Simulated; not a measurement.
# BN (hexagonal boron nitride): relaxing cell and atoms and phonons, part 2 of 2

The task, for BN (hexagonal boron nitride): 3 runs in a chain (relaxing cell and atoms and phonons).

DFT PBE+D4, scalar-relativistic, plane waves, PAW. Earlier steps stand in the parts before.

**3. Phonons**

It takes the final geometry of step 2.

The input, input.yaml:

```yaml
crystal:
  lattice:
    - [2.5071021214, 0.0, 0.0]
    - [-1.2535510607, 2.171214127, 0.0]
    - [0.0, 0.0, 6.5573237398]
  atoms:
    - { symbol: B, position: [0.3333333333, 0.6666666667, 0.25] }
    - { symbol: "N", position: [0.6666666667, 0.3333333333, 0.25] }
    - { symbol: "N", position: [0.3333333333, 0.6666666667, 0.75] }
    - { symbol: B, position: [0.6666666667, 0.3333333333, 0.75] }
scf:
  occupations: { method: fixed }
output:
  eigenvalues: true
hamiltonian:
  xc: pbe
  dispersion: d4
kpoints:
  mp_grid: { grid: [12, 12, 4] }
basis:
  ecutwfc: 560
phonons:
  method: dfpt
  dielectric: false
  eigenvectors: true
  rigid_motions: translations
```

Command:

```
$ dft run input.yaml --threads 4 --pin off --max-ram 8192MiB --backend cpu --events-out ev --progress --plain --runs-dir out
```

Log:

```text
Warning: RAYON_NUM_THREADS=4 ignored (pool sized by the plan → 4); use --threads N
zone centre: on kpoints.mp_grid the ground state, and the responses unless they are solved on pairs of k-points, stand on 129 of the mesh's 576 k-points, reduced under 4 symmetry operations, with k and −k counted as one. Each operation leaves every solved displacement unchanged or reverses it
Engine: dft, x86_64-unknown-linux-gnu
Pseudopotentials: kind: paw
Pseudopotential: B, paw, valence charge 3, recommended cutoff 420 eV (normal), B.paw
Pseudopotential: N, paw, valence charge 5, recommended cutoff 420 eV (normal), N.paw
Functional definition: PBE
  parameter kappa = 0.804
  parameter beta = 0.06672455060314922
  exchange = pbe_x(kappa = kappa, mu = beta*pi^2/3)
  correlation = pbe_c(beta = beta)
Crystal: 4 atoms, lattice volume = 35.695 Å³
Basis set: ecut = 560 eV, 1069 PW (Γ), exchange–correlation on 40×40×108 points (8 copies of the dense FFT grid, shifted against one another)
Bands: 12, of which v1, the nominal top of the filled ones, is band 8 counted from 1 (7 counted from 0)
Symmetry: 24 space group operations
k-points: 129 of 576 (irreducible under 4 space group operations, time reversal used)
Non-local potential: B, projectors of the file, l = 0: 2, l = 1: 2, l = 2: 1
Non-local potential: N, projectors of the file, l = 0: 2, l = 1: 2, l = 2: 1
PAW form: soft (Blöchl's): semilocal exchange-correlation on the pseudo side does not see the compensation charge
PAW one-centre angular grid: B, 110 points (default); XC on 64 Gauss nodes
PAW one-centre angular grid: N, 110 points (default); XC on 64 Gauss nodes
Initial density: superposition of atomic densities (neutral atoms: chi_scale 0, normalization atom), corrected by the library's trained network
Initial wavefunctions: pseudopotential atomic-orbital guess
Functional: x = pbe(κ = 0.804, μ = 0.2195149727645171), c = pbe(β = 0.06672455060314922)
SCF iter   1: F=—  HF=-1085.461212 eV  |F-HF|=—  |Δ(HF+E_count)|=         —  Δρ=1.59e-3  dr2=1.69e-4  ethr=1.77e-3  ⟨swp⟩=5.1  Hψ=8203  notcnv=0  defer=236
preconditioner: auto → none  [insulator: Δε(μ)=4.246 eV  Ē_g=15.833 eV  n_scr=4 (ndim 8)  ℏωp=24.9 eV  f_vac=0.018  ε∞_Penn≈3.5]
SCF iter   2: F=—  HF=-1085.462095 eV  |F-HF|=—  |Δ(HF+E_count)|=   8.83e-4  Δρ=8.12e-4  dr2=3.85e-5  ethr=1.05e-6  ⟨swp⟩=2.3  Hψ=3739  notcnv=0  defer=258
SCF iter   3: F=—  HF=-1085.462404 eV  |F-HF|=—  |Δ(HF+E_count)|=   3.09e-4  Δρ=3.06e-4  dr2=1.65e-5  ethr=2.41e-7  ⟨swp⟩=2.0  Hψ=2838  notcnv=0  defer=258
SCF iter   4: F=—  HF=-1085.462423 eV  |F-HF|=—  |Δ(HF+E_count)|=   1.93e-5  Δρ=2.57e-5  dr2=9.55e-8  ethr=1.03e-7  ⟨swp⟩=2.0  Hψ=2449  notcnv=0  defer=115
SCF iter   5: F=—  HF=-1085.462424 eV  |F-HF|=—  |Δ(HF+E_count)|=   5.33e-7  Δρ=6.63e-6  dr2=1.20e-8  ethr=5.97e-10  ⟨swp⟩=2.0  Hψ=2580  notcnv=0  defer=20
SCF iter   6: F=—  HF=-1085.462424 eV  |F-HF|=—  |Δ(HF+E_count)|=   9.47e-9  Δρ=9.62e-7  dr2=2.11e-10  ethr=7.49e-11  ⟨swp⟩=2.1  Hψ=2444  notcnv=0  defer=20
SCF iter   7: F=-1085.462424 eV  HF=-1085.462424 eV  |F-HF|=2.50e-12  |Δ(HF+E_count)|=  4.12e-10  Δρ=7.25e-8  dr2=1.03e-12  ethr=1.00e-12  ⟨swp⟩=7.7  Hψ=9136  notcnv=0
SCF 1 converged in 7 iterations: F = -1085.462424 eV  dr2 = 1.03e-12
DFPT response loops at Γ: preconditioner auto → Resta (q_TF=auto, 2.387 Å⁻¹)  ε∞=3.8 (no band partly filled); β = 1.00, the filter's whole step (`scf.mixing.beta` (0.50) is not read by the response loops at its default; to damp them type it under 1.00, their step now; it binds the ground state too); Broyden in place of MSR1
SCF converged after 7 iterations
Free energy (F): -1085.462424 eV
Harris-Foulkes:  -1085.462424 eV  (|F-HF|=2.50e-12)
Internal energy: -1085.462424 eV  (E = F + TS)
E sigma→0 (E₀):  -1085.462424 eV
Fermi energy:    4.865618 eV
--- Per-component energies (eV) ---
  E_band       = -36.011393
  E_kinetic    = 366.429495
  E_local      = -679.857831  (includes V_loc(G=0)·N_el)
  E_nonlocal   = 115.786515
  E_hartree    = 218.027143
  E_xc         = -184.342927
  E_vxc        = -228.710403  (∫ρ·V_xc dr)
  E_paw        = -413.665245  (= ΣΔE_a)
  E_vpaw       = -45.713485  (= ΣTr[D̂ρ^β])
  E_aug_tail   = 0.000023  (compensation charges beyond the density's cutoff)
  E_ewald      = -507.189018
  E_disp       = -0.650579  (pairwise vdW)
  E_smearing   = -0.000000  (= −TS)
  E_closure    = -0.000000  (closes the sum)
  Σ components = -1085.462424   (vs F -1085.462424, Δ=0.00e0)
--- Band table (eV; the first three rows and the last of 129) ---
  k-point 0: bands = ["-12.9309", "-12.6067", "-1.3944", "0.8641", "3.5218", "3.5218", "3.5642", "3.5642", "10.2001", "15.3049", "16.3944", "16.3944"]
  k-point 1: bands = ["-12.8861", "-12.6571", "-1.1203", "0.4525", "3.5280", "3.5280", "3.5579", "3.5579", "10.9240", "14.4256", "16.4140", "16.4140"]
  k-point 2: bands = ["-12.7744", "-12.7744", "-0.3978", "-0.3978", "3.5429", "3.5429", "3.5429", "3.5429", "12.6265", "12.6265", "16.4620", "16.4620"]
  k-point 128: bands = ["-9.8152", "-9.8152", "-2.7172", "-2.7172", "-0.9937", "-0.9937", "3.7325", "3.7325", "10.5438", "10.5438", "17.0020", "17.0020"]
--- Phonons (Γ-DFPT): 4 representative perturbations + reference, on 129 of 576 k-points (Σ response iterations 12) ---
  k mesh reduced under 4 symmetry operations, with k and −k counted as one. Each operation leaves every solved displacement unchanged or reverses it
  ASR residual: 3.024e-5 → 0.000e0 eV/Å²; symmetrization residual: 5.733e-8 eV/Å²
  pairwise dispersion correction: d4 (s6 = 1.0, s8 = 0.95948085, s9 = 1.0, a1 = 0.38574991, a2_bohr = 4.80688534), with the weights of each atom's references fixed at the reference crystal's, and the forces and stress that the weights' published response gives there kept as a pressure on the atom's counted neighbours (hamiltonian.dispersion)
  ASR residual per site (eV/Å²): 3.02e-5 1.18e-5 1.18e-5 3.02e-5
  Γ frequencies (cm⁻¹): 0.00 0.00 0.00 48.44 48.44 124.04 740.18 794.84 1351.97 1351.97 1351.98 1351.98
  non-analytic LO–TO correction: not included (Born effective charges unavailable; polar crystals: no LO–TO splitting at Γ)
```

It took 10 s on 4 threads of AMD EPYC 7R43 (Zen 3), shared host; peak memory 0.59 GiB.

The optical modes at Γ, the three translations left out (i: imaginary):

| cm⁻¹ | modes |
| --- | --- |
| 48 | 2 |
| 124 | 1 |
| 740 | 1 |
| 795 | 1 |
| 1352 | 4 |

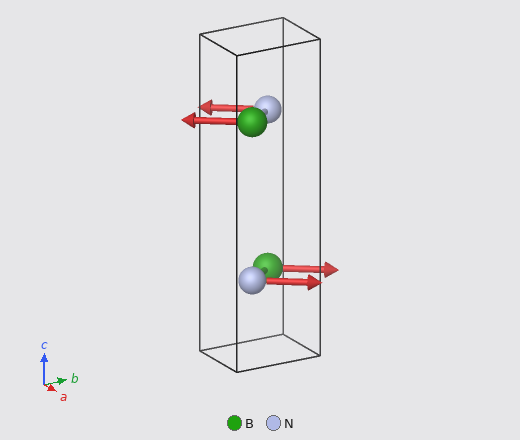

Displacements in the lowest optical mode (48 cm⁻¹), as red arrows in proportion to each atom's move. It is one member of a degenerate level, so its direction within the level is arbitrary.

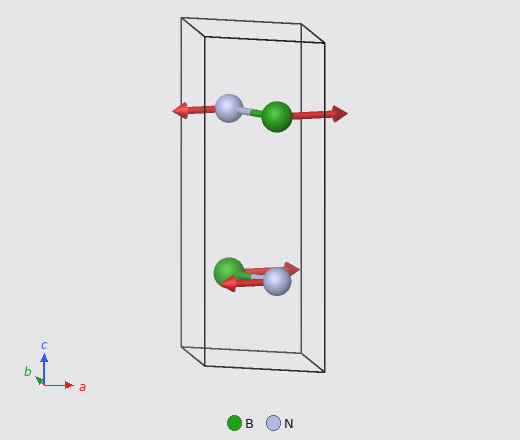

Displacements in the highest mode (1352 cm⁻¹), as red arrows in proportion to each atom's move. It is one member of a degenerate level, so its direction within the level is arbitrary.

**4. Cell edges near the measured ones**

input.yaml, as its differences from that of step 3:

```diff
@@ -2,5 +2,5 @@
   lattice:
-    - [2.5071021214, 0.0, 0.0]
-    - [-1.2535510607, 2.171214127, 0.0]
-    - [0.0, 0.0, 6.5573237398]
+    - [2.504, 0.0, 0.0]
+    - [-1.252, 2.1685276111, 0.0]
+    - [0.0, 0.0, 6.661]
   atoms:
```

Command:

```
$ dft run input.yaml --threads 4 --pin off --max-ram 8192MiB --backend cpu --events-out ev --progress --plain --runs-dir out
```

Log:

```text
Warning: RAYON_NUM_THREADS=4 ignored (pool sized by the plan → 4); use --threads N
zone centre: on kpoints.mp_grid the ground state, and the responses unless they are solved on pairs of k-points, stand on 129 of the mesh's 576 k-points, reduced under 4 symmetry operations, with k and −k counted as one. Each operation leaves every solved displacement unchanged or reverses it
[... 9 set-up lines as earlier in the session ...]
Crystal: 4 atoms, lattice volume = 36.169 Å³
Basis set: ecut = 560 eV, 1069 PW (Γ), exchange–correlation on 40×40×108 points (8 copies of the dense FFT grid, shifted against one another)
Bands: 12, of which v1, the nominal top of the filled ones, is band 8 counted from 1 (7 counted from 0)
[... 1 set-up line as earlier in the session ...]
k-points: 129 of 576 (irreducible under 4 space group operations, time reversal used)
[... 8 set-up lines as earlier in the session ...]
SCF iter   1: F=—  HF=-1085.459981 eV  |F-HF|=—  |Δ(HF+E_count)|=         —  Δρ=1.66e-3  dr2=2.12e-4  ethr=1.77e-3  ⟨swp⟩=5.1  Hψ=8218  notcnv=0  defer=239
preconditioner: auto → none  [insulator: Δε(μ)=4.282 eV  Ē_g=15.830 eV  n_scr=4 (ndim 8)  ℏωp=24.7 eV  f_vac=0.025  ε∞_Penn≈3.4]
SCF iter   2: F=—  HF=-1085.460850 eV  |F-HF|=—  |Δ(HF+E_count)|=   8.69e-4  Δρ=8.36e-4  dr2=4.31e-5  ethr=1.33e-6  ⟨swp⟩=2.4  Hψ=3766  notcnv=0  defer=258
SCF iter   3: F=—  HF=-1085.461127 eV  |F-HF|=—  |Δ(HF+E_count)|=   2.78e-4  Δρ=3.39e-4  dr2=1.13e-5  ethr=2.70e-7  ⟨swp⟩=2.0  Hψ=2837  notcnv=0  defer=258
SCF iter   4: F=—  HF=-1085.461173 eV  |F-HF|=—  |Δ(HF+E_count)|=   4.59e-5  Δρ=2.62e-5  dr2=8.33e-8  ethr=7.07e-8  ⟨swp⟩=2.0  Hψ=2603  notcnv=0  defer=161
SCF iter   5: F=—  HF=-1085.461173 eV  |F-HF|=—  |Δ(HF+E_count)|=   2.23e-7  Δρ=5.55e-6  dr2=8.82e-9  ethr=5.20e-10  ⟨swp⟩=2.0  Hψ=2580  notcnv=0  defer=27
SCF iter   6: F=-1085.461173 eV  HF=-1085.461173 eV  |F-HF|=2.04e-10  |Δ(HF+E_count)|=   3.96e-9  Δρ=5.93e-7  dr2=6.70e-11  ethr=1.00e-12  ⟨swp⟩=6.7  Hψ=10825  notcnv=0
SCF 1 converged in 6 iterations: F = -1085.461173 eV  dr2 = 6.70e-11
DFPT response loops at Γ: preconditioner auto → Resta (q_TF=auto, 2.382 Å⁻¹)  ε∞=3.7 (no band partly filled); β = 1.00, the filter's whole step (`scf.mixing.beta` (0.50) is not read by the response loops at its default; to damp them type it under 1.00, their step now; it binds the ground state too); Broyden in place of MSR1
SCF converged after 6 iterations
Free energy (F): -1085.461173 eV
Harris-Foulkes:  -1085.461173 eV  (|F-HF|=2.04e-10)
Internal energy: -1085.461173 eV  (E = F + TS)
E sigma→0 (E₀):  -1085.461173 eV
Fermi energy:    4.712429 eV
--- Per-component energies (eV) ---
  E_band       = -38.471618
  E_kinetic    = 366.726612
  E_local      = -696.294238  (includes V_loc(G=0)·N_el)
  E_nonlocal   = 115.859568
  E_hartree    = 224.886506
  E_xc         = -184.400750
  E_vxc        = -228.778746  (∫ρ·V_xc dr)
  E_paw        = -413.705562  (= ΣΔE_a)
  E_vpaw       = -45.757712  (= ΣTr[D̂ρ^β])
  E_aug_tail   = 0.000023  (compensation charges beyond the density's cutoff)
  E_ewald      = -497.893353
  E_disp       = -0.639979  (pairwise vdW)
  E_smearing   = -0.000000  (= −TS)
  E_closure    = -0.000000  (closes the sum)
  Σ components = -1085.461173   (vs F -1085.461173, Δ=0.00e0)
--- Band table (eV; the first three rows and the last of 129) ---
  k-point 0: bands = ["-13.0791", "-12.7916", "-1.4864", "0.6053", "3.3832", "3.3832", "3.4191", "3.4191", "9.9570", "14.9925", "16.2897", "16.2897"]
  k-point 1: bands = ["-13.0392", "-12.8361", "-1.2312", "0.2274", "3.3884", "3.3884", "3.4138", "3.4138", "10.6496", "14.0945", "16.3069", "16.3069"]
  k-point 2: bands = ["-12.9399", "-12.9399", "-0.5593", "-0.5593", "3.4011", "3.4011", "3.4011", "3.4011", "12.3032", "12.3032", "16.3491", "16.3491"]
  k-point 128: bands = ["-9.9715", "-9.9715", "-2.8734", "-2.8734", "-1.1454", "-1.1454", "3.5847", "3.5847", "10.4165", "10.4165", "16.7946", "16.7946"]
--- Phonons (Γ-DFPT): 4 representative perturbations + reference, on 129 of 576 k-points (Σ response iterations 12) ---
  k mesh reduced under 4 symmetry operations, with k and −k counted as one. Each operation leaves every solved displacement unchanged or reverses it
  ASR residual: 3.475e-4 → 0.000e0 eV/Å²; symmetrization residual: 2.731e-7 eV/Å²
  pairwise dispersion correction: d4 (s6 = 1.0, s8 = 0.95948085, s9 = 1.0, a1 = 0.38574991, a2_bohr = 4.80688534), with the weights of each atom's references fixed at the reference crystal's, and the forces and stress that the weights' published response gives there kept as a pressure on the atom's counted neighbours (hamiltonian.dispersion)
  ASR residual per site (eV/Å²): 1.12e-4 3.48e-4 3.48e-4 1.12e-4
  Γ frequencies (cm⁻¹): 0.00 0.00 0.00 44.52 44.52 112.38 743.70 794.68 1359.05 1359.05 1359.10 1359.10
  non-analytic LO–TO correction: not included (Born effective charges unavailable; polar crystals: no LO–TO splitting at Γ)
```

Run time: 11 s. Hardware: 4 threads of AMD EPYC 7R43 (Zen 3), shared host; peak memory 0.62 GiB.

The optical modes at Γ, the three translations left out (i: imaginary):

| cm⁻¹ | THz | modes |
| --- | --- | --- |
| 45 | 1.33 | 2 |
| 112 | 3.37 | 1 |
| 744 | 22.30 | 1 |
| 795 | 23.82 | 1 |
| 1359 | 40.74 | 4 |

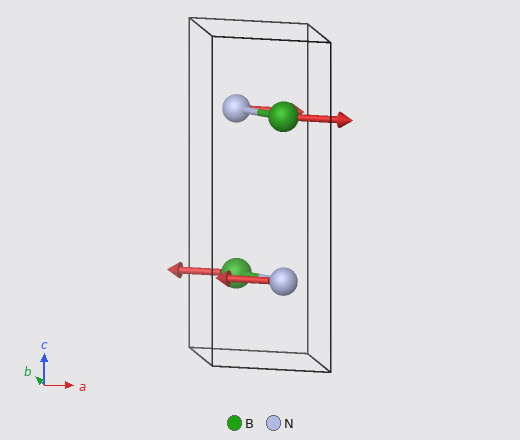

Displacements in the lowest optical mode (45 cm⁻¹), as red arrows in proportion to each atom's move. It is one member of a degenerate level, so its direction within the level is arbitrary.

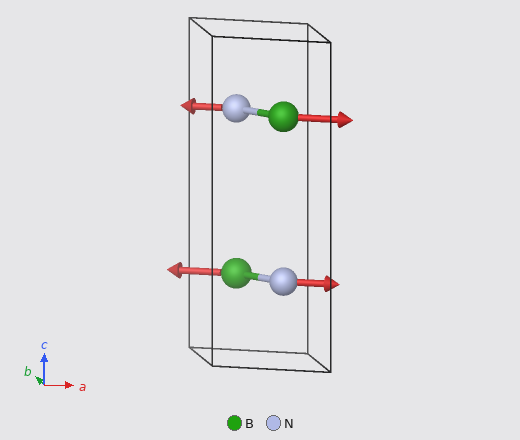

Displacements in the highest mode (1359 cm⁻¹), as red arrows in proportion to each atom's move. It is one member of a degenerate level, so its direction within the level is arbitrary.

**5. The runs side by side**

This closing draws on all 2 parts.

```
step  volume (Å³/atom)  pressure (GPa)  energy (eV)  gap on the mesh (eV)   time
   2              8.92             0.0    -1085.462                  4.25  4.5 s
```

| quantity | value |
| --- | --- |
| relaxed cell, step 2 | a = 2.507 Å, b = 2.507 Å, c = 6.557 Å, α = 90.00°, β = 90.00°, γ = 120.00° |
| optical modes at Γ (without the LO field) (step 3) | 48 to 1352 cm⁻¹ |
| optical modes at Γ (without the LO field) (step 4) | 45 to 1359 cm⁻¹ |

In words: All optical modes at Γ (step 3) are real, so no distortion that keeps the cell lowers the energy to second order; that says nothing of other wave vectors. These are transverse frequencies: in a polar insulator the field of longitudinal modes, left out here, lifts some of them. All optical modes at Γ (step 4) are real. Against the measured lattice constant a of BN, 2.504 Å (a printed reference work, textbook), the calculated 2.507 Å is off by +0.1 %. Measured lattice constant c of BN: 6.6612 Å (a printed reference work, textbook). This calculation gives 6.557 Å (-1.6 %). That is the cell relaxed with PBE+D4, without thermal expansion or zero-point motion.

These are semilocal Kohn-Sham gaps, which aren't the measured quantity. Such gaps usually fall short of the measured ones.
